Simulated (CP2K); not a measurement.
# SiCl2 (SMILES Cl[Si]Cl): PM3

Aim: the vertical singlet–triplet gap of SiCl2 at PM3, from 2 runs. 

The calculation is run with CP2K 2026.2.

5 further runs of the same task are left out: 3 that didn't finish, 2 set aside as unsound or not needed. Runs told in other sessions of the task aren't counted.

**What is known from experiment.**

Dichlorosilylene is a bent triatomic molecule with a singlet ground state, ¹A₁. The properties below are for the gas and are quoted from reference works.

Spectroscopy gives a ground-state Si–Cl bond length r₀ of 2.068 Å and a Cl–Si–Cl angle of 101.5° [4]. The r₀ length includes zero-point motion and should exceed the equilibrium length of a static calculation by a few thousandths of an ångström. The symmetric stretch ν₁ lies at 521.6 cm⁻¹ and the bend ν₂ at 200.6 cm⁻¹ [4].

The origin T₀₀ of the transition from the ground state to the excited ¹B₁ state is at 30013.5 cm⁻¹ [4], about 3.7 eV. In the excited state the bond shortens to 2.032 Å and the angle opens to 123.4° [4]. Because the angle changes by 21.9°, a vertical excitation energy calculated at the ground-state geometry lies above T₀₀; the closer counterpart is the energy difference between the two relaxed states, corrected for their zero-point energies. Laser-induced fluorescence detects the molecule in silicon chloride or chlorine plasmas with excitation at 320 nm [5]. That photon energy is about 0.15 eV above the origin, so the wavelength does not mark the origin itself.

For the standard enthalpy of formation of the gas, one compilation lists −171 ± 3 kJ/mol from mass spectrometry, −167 kJ/mol from tensimetric work and −163 ± 2 kJ/mol from flow, static and equilibrium measurements [1]. Other compiled values are −169 ± 3 kJ/mol at 298 K [3] and −165.64 kJ/mol [2]. These values span 8 kJ/mol, and the stated error ranges of the two extremes do not overlap. They can expose a gross error in a calculated enthalpy but are not a fine test.

Sources

[1] a printed reference work, on structures and heats of formation of silylenes
[2] a printed reference work, on thermochemical and exergy tables of inorganic chemicals
[3] a printed reference work, on enthalpies of formation of free radicals
[4] a printed reference work, on spectroscopy of triatomic heavy carbene analogs
[5] a printed reference work, on laser-induced fluorescence detection of plasma species

The runs below aren't set against these values.

**1. Starting point**

SiCl2: 3 atoms, total charge 0, spin state singlet. As SMILES, `Cl[Si]Cl`. Geometry: relaxed at PBE0-D4/def2-TZVP.

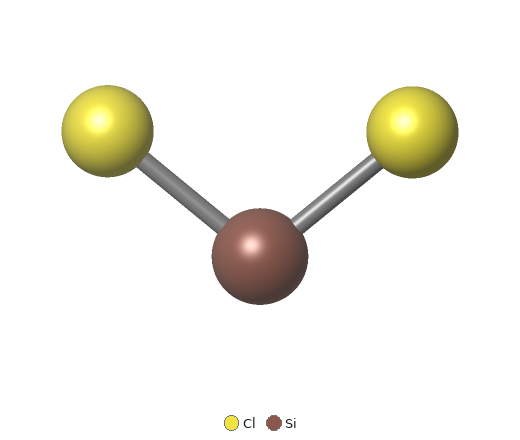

Viewed from a chosen angle; chlorine yellow, silicon brown.

**2. A single-point energy at PM3**

job.inp

```
&GLOBAL
  PROJECT_NAME job
  RUN_TYPE ENERGY
  PRINT_LEVEL MEDIUM
&END GLOBAL

&FORCE_EVAL
  METHOD Quickstep
  &DFT
    CHARGE 0
    MULTIPLICITY 1
    &QS
      METHOD PM3
      EPS_DEFAULT 1.0E-10
      &SE
        &COULOMB
          CUTOFF [angstrom] 50
          RC_RANGE [angstrom] 0
        &END COULOMB
        &EXCHANGE
          CUTOFF [angstrom] 50
          RC_RANGE [angstrom] 0
        &END EXCHANGE
      &END SE
    &END QS
    &POISSON
      PERIODIC NONE
      POISSON_SOLVER ANALYTIC
    &END POISSON
    &SCF
      SCF_GUESS ATOMIC
      EPS_SCF 1.0E-07
      MAX_SCF 100
      &DIAGONALIZATION
        ALGORITHM STANDARD
      &END DIAGONALIZATION
      &MIXING
        METHOD DIRECT_P_MIXING
        ALPHA 0.4
      &END MIXING
    &END SCF
    &PRINT
      &MOMENTS
        PERIODIC F
        REFERENCE COM
        MAX_MOMENT 1
      &END MOMENTS
      &MO ON
        ENERGIES T
        OCCUPATION_NUMBERS T
        NDIGITS 6
        &EACH
          QS_SCF 0
        &END EACH
        ADD_LAST NUMERIC
      &END MO
      &HIRSHFELD OFF
      &END HIRSHFELD
    &END PRINT
  &END DFT
  &SUBSYS
    &CELL
      ABC [angstrom] 17.2 19.2 16.8
      PERIODIC NONE
    &END CELL
    &COORD
      UNIT bohr
      Cl     0.5552015     3.0307428     0.6387274
      Si    -1.4552781    -0.0196532    -0.7974644
      Cl     0.9000766    -3.0110896     0.1587370
    &END COORD
    &TOPOLOGY
      &CENTER_COORDINATES
      &END CENTER_COORDINATES
    &END TOPOLOGY
  &END SUBSYS
&END FORCE_EVAL
```

Started as:

```
$ OMP_NUM_THREADS=1 cp2k.psmp -i job.inp -o job.out
```

The log of the run:

```text
CP2K| version string:                                       CP2K version 2026.2
[...]
 GLOBAL| Method name                                                        CP2K
[...]
 GLOBAL| Run type                                                         ENERGY
[...]
                             - Atoms:                                          3
[...]
                             - Spherical basis functions:                     12
[...]
 Number of electrons:                                                         18
[...]
     1 P_Mix/Diag. 0.40E+00    0.0     0.90724239       -24.0846220697 -2.41E+01
[...]
    17 DIIS/Diag.  0.35E-07    0.0     0.00000007       -25.9995638578 -2.27E-13
  *** SCF run converged in    17 steps ***
  Core-core repulsion energy [eV]:                            505.76735043318280
  Core Hamiltonian energy [eV]:                             -1073.86394733874295
  Two-electron integral energy [eV]:                         -278.77503066384094
  Electronic energy [eV]:                                   -1213.25146267066361
  Total energy [eV]:                                         -707.48411223748064
  Atomic reference energy [eV]:                               705.39259545070558
  Heat of formation [kcal/mol]:                               -48.23152672402309
[...]
 SE_DIPOLE| Moment [Debye]          1.79487045       0.02390192       0.98351714
 SE_DIPOLE| Derivative [a.u.]       0.00000000       0.00000000       0.00000000
 ENERGY| Total FORCE_EVAL ( QS ) energy [hartree]            -25.999563857794019
[...]
```

It took 0.26 s on 1 thread of Arm Neoverse V1, shared host.

**3. The triplet at the same level**

molecule.inp

```
&global
    project molecule
    run_type ENERGY
    print_level MEDIUM
&end global

&force_eval
    method QUICKSTEP
    &dft
        charge 0
        multiplicity 3
        uks T
        &qs
            method PM3
            eps_default 1.0E-10
            &se
                &coulomb
                    cutoff [angstrom] 50
                    rc_range [angstrom] 0
                &end coulomb
                &exchange
                    cutoff [angstrom] 50
                    rc_range [angstrom] 0
                &end exchange
            &end se
        &end qs
        &poisson
            periodic NONE
            poisson_solver ANALYTIC
        &end poisson
        &scf
            scf_guess ATOMIC
            eps_scf 1.0E-07
            max_scf 100
            &diagonalization
                algorithm STANDARD
            &end diagonalization
            &mixing
                method DIRECT_P_MIXING
                alpha 0.4
            &end mixing
        &end scf
        &print
            &moments
                periodic F
                reference COM
                max_moment 1
            &end moments
            &mo ON
                energies T
                occupation_numbers T
                ndigits 6
                &each
                    qs_scf 0
                &end each
                add_last NUMERIC
            &end mo
            &hirshfeld OFF
            &end hirshfeld
        &end print
    &end dft
    &subsys
        &cell
            abc [angstrom] 17.2 19.2 16.8
            periodic NONE
        &end cell
        &coord
            UNIT bohr
            Cl     0.5552015     3.0307428     0.6387274
            Si    -1.4552781    -0.0196532    -0.7974644
            Cl     0.9000766    -3.0110896     0.1587370
        &end coord
        &topology
            &center_coordinates
            &end center_coordinates
        &end topology
    &end subsys
&end force_eval
```

Started as:

```
$ OMP_NUM_THREADS=1 cp2k.psmp -i molecule.inp -o molecule.out
```

The log of the run:

```text
CP2K| version string:                                       CP2K version 2026.2
[...]
 GLOBAL| Method name                                                        CP2K
[...]
 GLOBAL| Run type                                                         ENERGY
[...]
                             - Atoms:                                          3
[...]
                             - Spherical basis functions:                     12
[...]
 Number of electrons:                                                         10
[...]
     1 P_Mix/Diag. 0.40E+00    0.0     0.45362120       -24.0846220697 -2.41E+01
[...]
    22 DIIS/Diag.  0.29E-07    0.0     0.00000007       -25.9495342183 -2.49E-14
  *** SCF run converged in    22 steps ***
  Core-core repulsion energy [eV]:                            505.76735043318280
  Core Hamiltonian energy [eV]:                             -1064.09280016332127
  Two-electron integral energy [eV]:                         -295.59457356453720
  Electronic energy [eV]:                                   -1211.89008694558993
  Total energy [eV]:                                         -706.12273651240707
  Atomic reference energy [eV]:                               705.39259545070558
  Heat of formation [kcal/mol]:                               -16.83745421143063
[...]
 SE_DIPOLE| Moment [Debye]          2.33224189       0.03132898       1.27800516
 SE_DIPOLE| Derivative [a.u.]       0.00000000       0.00000000       0.00000000
 ENERGY| Total FORCE_EVAL ( QS ) energy [hartree]            -25.949534218278071
[...]
```

Run time: 0.28 s. Hardware: 1 thread of Arm Neoverse V1, shared host.

**4. Summary of results**

At PM3:

```
                                        quantity           value
                           singlet: total energy    -25.99956 Eh
                          singlet: dipole moment          2.05 D
                            singlet: HOMO energy        -9.03 eV
                      singlet: heat of formation  -48.2 kcal/mol
                           triplet: total energy    -25.94953 Eh
                          triplet: dipole moment          2.66 D
     triplet: HOMO energy (highest over α and β)        -7.66 eV
                      triplet: heat of formation  -16.8 kcal/mol
vertical energy of the triplet above the singlet        1.361 eV
```

**Reading.** At this shape the triplet lies 1.36 eV (131 kJ/mol) above the singlet.
